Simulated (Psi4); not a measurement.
# BrF (bromine fluoride): FNO-CCSD(T)/aug-cc-pVDZ (occ tolerance 0.0003, sweep point 2)

What is the energy change on altering one bond length of BrF (bromine fluoride) at FNO-CCSD(T)/aug-cc-pVDZ (occ tolerance 0.0003, sweep point 2)? Input form: a Python script.

The results are computed with Psi4 1.11.

**Experimental background.**

All values here are compiled ones for gaseous BrF, better suited to checking a calculation broadly than to fine tests.

The bond length is given as 1.76 Å, mainly from molecular spectroscopy [4], and as 1.7556 Å [5]. The second is an older value, slightly below the usual equilibrium length of 1.76 Å, so its last two digits should carry little weight.

The bond dissociation energy is 59.4 kcal/mol at 298 K [9]. The same figure recurs elsewhere [10][11] and counts once; it is old, and some later compilations give more. A static calculation without spin-orbit coupling should come out roughly 4 kcal/mol higher, mostly because of the splitting in atomic bromine. Zero-point energy, about 1 kcal/mol, is nearly cancelled by the thermal correction to 298 K.

The formation enthalpy is −58.6 kJ/mol at 298.15 K [1], −12.1 ± 0.4 kcal/mol (about −51 kJ/mol) at 0 K [3], and −93.8 kJ/mol in another compilation [2]. The first two agree once the heat content of the elements, chiefly condensed bromine, is allowed for. Combined with the enthalpies of the gaseous atoms, −58.6 kJ/mol also reproduces the dissociation energy above, whereas −93.8 kJ/mol would require a bond stronger by some 35 kJ/mol and is doubtful.

The dipole moment is listed as 1.42 D [6] and 1.29 D [7]. The lower figure is an old microwave value, and later measurements support the higher.

The ⁷⁹Br quadrupole coupling is 1089.0 MHz in magnitude [8], an old value that tests the size of the computed field gradient but not its sign.

Sources

[1] a printed reference work, on standard electrode potentials and thermochemical data tables
[2] a printed reference work, on standard thermodynamic properties of inorganic substances
[3] a printed reference work, on enthalpies of formation of small gas molecules
[4] a printed reference work, on bond energies and bond lengths of simple molecules
[5] a printed reference work, on bond force constants and lengths of diatomic molecules
[6] a printed reference work, on molecular shape, bond polarity and dipole moments
[7] a printed reference work, on preparation and properties of halogen fluorides
[8] a printed reference work, on nuclear quadrupole coupling in diatomic halides
[9] a printed reference work, on bond dissociation energies of gaseous molecules
[10] a printed reference work, on lone pairs, electronegativity and diatomic bond energies
[11] a printed reference work, on thermodynamic properties of gaseous interhalogen compounds

The runs below aren't set against these values.

### Step 1. The system as given

BrF has 2 atoms, charge 0, and is taken as a singlet. As SMILES, `FBr`. The shape is that of a GFN2-xTB optimisation.

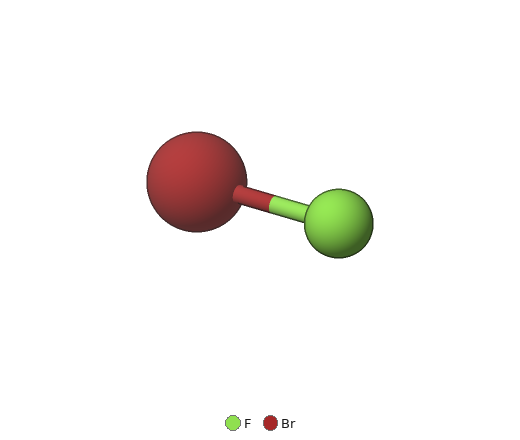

The structure, seen from a chosen angle (fluorine green, bromine red).

### Step 2. A single-point energy at FNO-CCSD(T)/aug-cc-pVDZ (occ tolerance 0.0003, sweep point 2)

calc.py

```python
import psi4

psi4.set_memory(1600000000)
psi4.set_num_threads(1)
psi4.set_output_file('output.dat', False)

geom = psi4.geometry("""
0 1
F      0.00000000     0.00000000     0.00000000
Br     0.00000000     0.00000000     3.40139364
units au
symmetry c1
""")

psi4.set_options({
    'puream': True,
    'scf_type': 'pk',
    'num_frozen_docc': 10,
    'occ_tolerance': 0.0003,
})

energy_value, wavefunction = psi4.energy("fno-ccsd(t)/aug-cc-pVDZ", molecule=geom, return_wfn=True)
print(f'fno-ccsd(t)/aug-cc-pVDZ energy: {energy_value:.10f} Eh')
```

The run is started by

```sh
$ python calc.py
```

output.dat:

```text
Psi4 1.11 release

   => Loading Basis Set <=

    Name: AUG-CC-PVDZ
    Role: ORBITAL
    Keyword: BASIS

         ---------------------------------------------------------
                                   SCF
                              RHF Reference
                        1 Threads,   1525 MiB Core
         ---------------------------------------------------------

  ==> Geometry <==

    Molecular point group: c1
    Full point group: C_inf_v

    Geometry (in Bohr), charge = 0, multiplicity = 1:

       Center              X                  Y                   Z               Mass
    ------------   -----------------  -----------------  -----------------  -----------------
         F            0.000000000000     0.000000000000    -2.741434503447    18.998403162730
         BR           0.000000000000     0.000000000000     0.659959136553    78.918337600000

  Running in c1 symmetry.

  Rotational constants: A = ************  B =      0.33981  C =      0.33981 [cm^-1]
  Rotational constants: A = ************  B =  10187.39310  C =  10187.39310 [MHz]
  Nuclear repulsion =   92.609098898650259

  Charge       = 0
  Multiplicity = 1
  Electrons    = 44
  Nalpha       = 22
  Nbeta        = 22

  ==> Algorithm <==

  SCF Algorithm Type is PK.
  DIIS enabled.
  MOM disabled.
  Fractional occupation disabled.
  Guess Type is SAD.
  Energy threshold   = 1.00e-08
  Density threshold  = 1.00e-08
  Integral threshold = 1.00e-12

  ==> Primary Basis <==

  Basis Set: AUG-CC-PVDZ
    Blend: AUG-CC-PVDZ
    Number of shells: 23
    Number of basis functions: 59
    Number of Cartesian functions: 64
    Spherical Harmonics?: true
    Max angular momentum: 2

  ==> Integral Setup <==

  Using in-core PK algorithm.
   Calculation information:
      Number of atoms:                   2
      Number of AO shells:              23
      Number of primitives:            118
      Number of atomic orbitals:        64
      Number of basis functions:        59

      Integral cutoff                 1.00e-12
      Number of threads:                 1

  Performing in-core PK
  Using 3134670 doubles for integral storage.
  We computed 38226 shell quartets total.
  Whereas there are 38226 unique shell quartets.

  ==> DiskJK: Disk-Based J/K Matrices <==

    J tasked:                  Yes
    K tasked:                  Yes
    wK tasked:                  No
    Memory [MiB]:             1144
    Schwarz Cutoff:          1E-12

  Minimum eigenvalue in the overlap matrix is 8.5513925160E-03.
  Reciprocal condition number of the overlap matrix is 2.2377528168E-03.
    Using symmetric orthogonalization.

  ==> Pre-Iterations <==

  SCF Guess: Superposition of Atomic Densities via on-the-fly atomic UHF (no occupation information).

   -------------------------
    Irrep   Nso     Nmo
   -------------------------
     A         59      59
   -------------------------
    Total      59      59
   -------------------------

  ==> Iterations <==

                        Total Energy        Delta E     RMS |[F,P]|

   @RHF iter SAD: -2669.69003243430234   -2.66969e+03   0.00000e+00
   @RHF iter   1: -2671.70516240590678   -2.01513e+00   7.86227e-03 DIIS/ADIIS
   @RHF iter   2: -2671.76185056017994   -5.66882e-02   1.63687e-03 DIIS/ADIIS
   @RHF iter   3: -2671.76449552001122   -2.64496e-03   2.01806e-04 DIIS/ADIIS
   @RHF iter   4: -2671.76462326781575   -1.27748e-04   5.85740e-05 DIIS
   @RHF iter   5: -2671.76463188311163   -8.61530e-06   2.20444e-05 DIIS
   @RHF iter   6: -2671.76463349210690   -1.60900e-06   1.23985e-05 DIIS
   @RHF iter   7: -2671.76463401637648   -5.24270e-07   2.90229e-06 DIIS
   @RHF iter   8: -2671.76463406487619   -4.84997e-08   7.70593e-07 DIIS
   @RHF iter   9: -2671.76463406716357   -2.28738e-09   1.02269e-07 DIIS
   @RHF iter  10: -2671.76463406720677   -4.32010e-11   8.09284e-09 DIIS
  Energy and wave function converged.

  ==> Post-Iterations <==

    Orbital Energies [Eh]
    ---------------------

    Doubly Occupied:

       1A   -490.164211     2A    -65.297299     3A    -58.655328
       4A    -58.652209     5A    -58.652209     6A    -26.346401
       7A     -9.945371     8A     -7.561996     9A     -7.546353
      10A     -7.546353    11A     -3.301500    12A     -3.293998
      13A     -3.293998    14A     -3.274485    15A     -3.274485
      16A     -1.599513    17A     -1.037763    18A     -0.689030
      19A     -0.689030    20A     -0.657885    21A     -0.459438
      22A     -0.459438

    Virtual:

      23A      0.002111    24A      0.113406    25A      0.115694
      26A      0.115694    27A      0.135990    28A      0.256735
      29A      0.283790    30A      0.283790    31A      0.374704
      32A      0.374704    33A      0.453187    34A      0.453187
      35A      0.456521    36A      0.564427    37A      0.821064
      38A      0.821064    39A      0.847326    40A      1.070318
      41A      1.159623    42A      1.159623    43A      1.160530
      44A      1.160530    45A      1.197584    46A      1.355066
      47A      1.355066    48A      1.519581    49A      1.519581
      50A      1.640585    51A      1.705935    52A      1.705935
      53A      2.131824    54A      2.719658    55A      4.847507
      56A      4.847507    57A      4.930470    58A      4.930470
      59A      5.051720

    Final Occupation by Irrep:
              A
    DOCC [    22 ]
    NA   [    22 ]
    NB   [    22 ]

  @RHF Final Energy: -2671.76463406720677

   => Energetics <=

    Nuclear Repulsion Energy =             92.6090988986502595
    One-Electron Energy =               -3903.9508804064462311
    Two-Electron Energy =                1139.5771474405892150
    Total Energy =                      -2671.7646340672067709

Computation Completed

Properties will be evaluated at   0.000000,   0.000000,   0.000000 [a0]

Properties computed using the SCF density matrix

 Multipole Moments:

 ------------------------------------------------------------------------------------
     Multipole            Electronic (a.u.)      Nuclear  (a.u.)        Total (a.u.)
 ------------------------------------------------------------------------------------

 L = 1.  Multiply by 2.5417464519 to convert [e a0] to [Debye]
 Dipole X            :          0.0000000            0.0000000            0.0000000
 Dipole Y            :          0.0000000            0.0000000            0.0000000
 Dipole Z            :          2.2941878           -1.5743408            0.7198471
 Magnitude           :                                                    0.7198471

 ------------------------------------------------------------------------------------

	total time  =          3 seconds =       0.05 minutes
 MINTS: Wrapper to libmints.

   Calculation information:
      Number of threads:                 1
      Number of atoms:                   2
      Number of AO shells:              23
      Number of SO shells:              23
      Number of primitives:            118
      Number of atomic orbitals:        64
      Number of basis functions:        59

      Number of irreps:                  1
      Integral cutoff                 1.00e-12
      Number of functions per irrep: [  59 ]

 OEINTS: Overlap, kinetic, potential, dipole, and quadrupole integrals
         stored in file 35.

      Computing two-electron integrals...done
      Computed 341505 non-zero two-electron integrals.
        Stored in file 33.

        *******************************************************
        *                                                     *
        *               Frozen Natural Orbitals               *
        *                                                     *
        *******************************************************

        ==> Transform (OV|OV) integrals <==

	Presorting SO-basis two-electron integrals.
	Sorting File: SO Ints (nn|nn) nbuckets = 1
	Constructing frozen core operators
	Starting first half-transformation.
	Sorting half-transformed integrals.
	First half integral transformation complete.
	Starting second half-transformation.
	Two-electron integral transformation complete.

        ==> Build MP2 amplitudes, OPDM, and NOs <==

        OS MP2 correlation energy:            -0.257066424302
        SS MP2 correlation energy:            -0.096905203768
        MP2 correlation energy:               -0.353971628070
      * MP2 total energy:                  -2672.118605695277

        Cutoff for significant NO occupancy: 3.000e-04

        No. virtuals per irrep (original):  [  37 ]
        No. virtuals per irrep (truncated): [  28 ]

        Retaining 28 of 37 virtual orbitals.

	total time  =          1 seconds =       0.02 minutes

        ==> Transform all two-electron integrals <==

	Presorting SO-basis two-electron integrals.
	Sorting File: SO Ints (nn|nn) nbuckets = 1
	Constructing frozen core operators
	Starting first half-transformation.
	Sorting half-transformed integrals.
	First half integral transformation complete.
	Starting second half-transformation.
	Two-electron integral transformation complete.

	total time  =          0 seconds =       0.00 minutes

        **********************************************************
        *                                                        *
        *                   CCSD Integral Sort                   *
        *                                                        *
        **********************************************************

        CC integral sort will use                      7.55 mb

        Number of (ab|cd) temporary files:                2
        Number of (ab|ci) temporary files:                3
        Starting temporary file number:                 270

        Initial sort........done.

        Sort (IJ|KL)........done.
        Sort (IJ|KA) 1/2....done.
        Sort (IJ|KA) 2/2....done.
        Sort (IA|JB)........done.
        Sort (IJ|AB)........done.
        Sort (IA|BC) 1/3....done.
        Sort (IA|BC) 2/3....done.
        Sort (IA|BC) 3/3....done.
        Sort (AB|CD) 1/2....done.
        Sort (AB|CD) 2/2....done.

	total time  =          0 seconds =       0.00 minutes

        *****************************************************
        *                                                   *
        *                       CCSD                        *
        *                                                   *
        *****************************************************

  ==> Input parameters <==

        Freeze core orbitals?                 yes
        Use frozen natural orbitals?          yes
        r_convergence:                  1.000e-07
        e_convergence:                  1.000e-06
        Number of DIIS vectors:                 8
        Number of frozen core orbitals:        10
        Number of active occupied orbitals:    12
        Number of active virtual orbitals:     28
        Number of frozen virtual orbitals:      9

  ==> Memory <==

        available memory =                           1525.88 mb
        minimum memory requirements for CCSD =          2.61 mb
        (T) algorithm:                                  2.16 mb (low-memory)
        memory requirements for CCSD(T) =               2.16 mb

  ==> Define tiling <==

        v(ab,cd) diagrams will be evaluated in   1 blocks.
        v(ab,ci) diagrams will be evaluated in   1 blocks over ov2.
        v(ab,ci) diagrams will be evaluated in   1 blocks over ov.

  Allocate cpu memory (     4.62 mb).....done.
  Initialize cpu memory..................done.

  ==> MP4(SDQ) <==

        1st-order doubles amplitudes...............done.
        MP2 energy.................................done.
        MP3 energy.................................done.
        2nd-order singles and doubles amplitudes...done.
        MP4(SD)....................................done.
        MP4(Q).....................................done.

  Begin singles and doubles coupled cluster iterations

   Iter  DIIS          Energy       d(Energy)          |d(T)|     time
      0   0 1   -0.3599038715   -0.3599038715    0.0188506746        0
      1   1 1   -0.3595005452    0.0004033263    0.0094093617        0
      2   2 1   -0.3603767097   -0.0008761645    0.0042816767        0
      3   3 1   -0.3607582029   -0.0003814932    0.0019273876        0
      4   4 1   -0.3607188559    0.0000393470    0.0003460357        0
      5   5 1   -0.3607140787    0.0000047772    0.0001350988        0
      6   6 1   -0.3607178258   -0.0000037471    0.0000390283        0
      7   7 1   -0.3607172700    0.0000005559    0.0000109731        0
      8   8 1   -0.3607172366    0.0000000334    0.0000043932        0
      9   8 2   -0.3607172263    0.0000000103    0.0000011987        0
     10   8 3   -0.3607172259    0.0000000004    0.0000003619        0
     11   8 4   -0.3607172383   -0.0000000124    0.0000001049        0
     12   8 5   -0.3607172355    0.0000000028    0.0000000309        0

  CCSD iterations converged!

        T1 diagnostic:                         0.010703753773
        D1 diagnostic:                         0.039069292062

        OS MP2 FNO correction:                -0.003155109411
        SS MP2 FNO correction:                -0.001052647136
        MP2 FNO correction:                   -0.004207756547

        OS MP2 correlation energy:            -0.257066424302
        SS MP2 correlation energy:            -0.096905203768
        MP2 correlation energy:               -0.353971628070
      * MP2 total energy:                  -2672.118605695277

        OS MP2.5 correlation energy:          -0.263868027525
        SS MP2.5 correlation energy:          -0.092833943199
        MP2.5 correlation energy:             -0.356701970724
      * MP2.5 total energy:                -2672.121336037931

        OS MP3 correlation energy:            -0.270669630748
        SS MP3 correlation energy:            -0.088762682630
        MP3 correlation energy:               -0.359432313379
      * MP3 total energy:                  -2672.124066380585

        OS MP4(SDQ) correlation energy:       -0.278058961234
        SS MP4(SDQ) correlation energy:       -0.084856198844
        MP4(SDQ) correlation energy:          -0.366658681785
      * MP4(SDQ) total energy:             -2672.131292748991

        OS CCSD correlation energy:           -0.278044415322
        SS CCSD correlation energy:           -0.086880576693
        CCSD correlation energy:              -0.364924992015
      * CCSD total energy:                 -2672.129559059222

  Total time for CCSD iterations:        0.21 s (user)
                                         0.19 s (system)
                                            0 s (total)

  Time per iteration:                    0.02 s (user)
                                         0.01 s (system)
                                         0.00 s (total)

	total time  =          0 seconds =       0.00 minutes

        ==> Resort (ov|vv) integrals for low-memory (T) computation <==

        *******************************************************
        *                                                     *
        *                      CCSD(T)                        *
        *                                                     *
        *******************************************************

        Using low-memory algorithm.

        num_threads:                      1
        available memory:        1525.88 mb
        memory requirements:        2.16 mb

        Number of abc combinations: 4060

        Computing (T) correction...

        % complete  total time
              10.0         0 s
              20.0         0 s
              30.0         0 s
              40.0         0 s
              50.0         0 s
              60.0         0 s
              70.0         0 s
              80.0         0 s
              90.0         0 s

        (T) energy                            -0.009846656613

        CCSD(T) correlation energy            -0.374771648629
      * CCSD(T) total energy               -2672.139405715835

	total time  =          0 seconds =       0.00 minutes
```

Standard output:

```text
fno-ccsd(t)/aug-cc-pVDZ energy: -2672.1394057158 Eh
```

Wall time 6.6 s (1 thread of Intel Xeon 6975P-C (Granite Rapids), shared host); peak memory 0.41 GiB.

(Continued in part 2 of 2.)
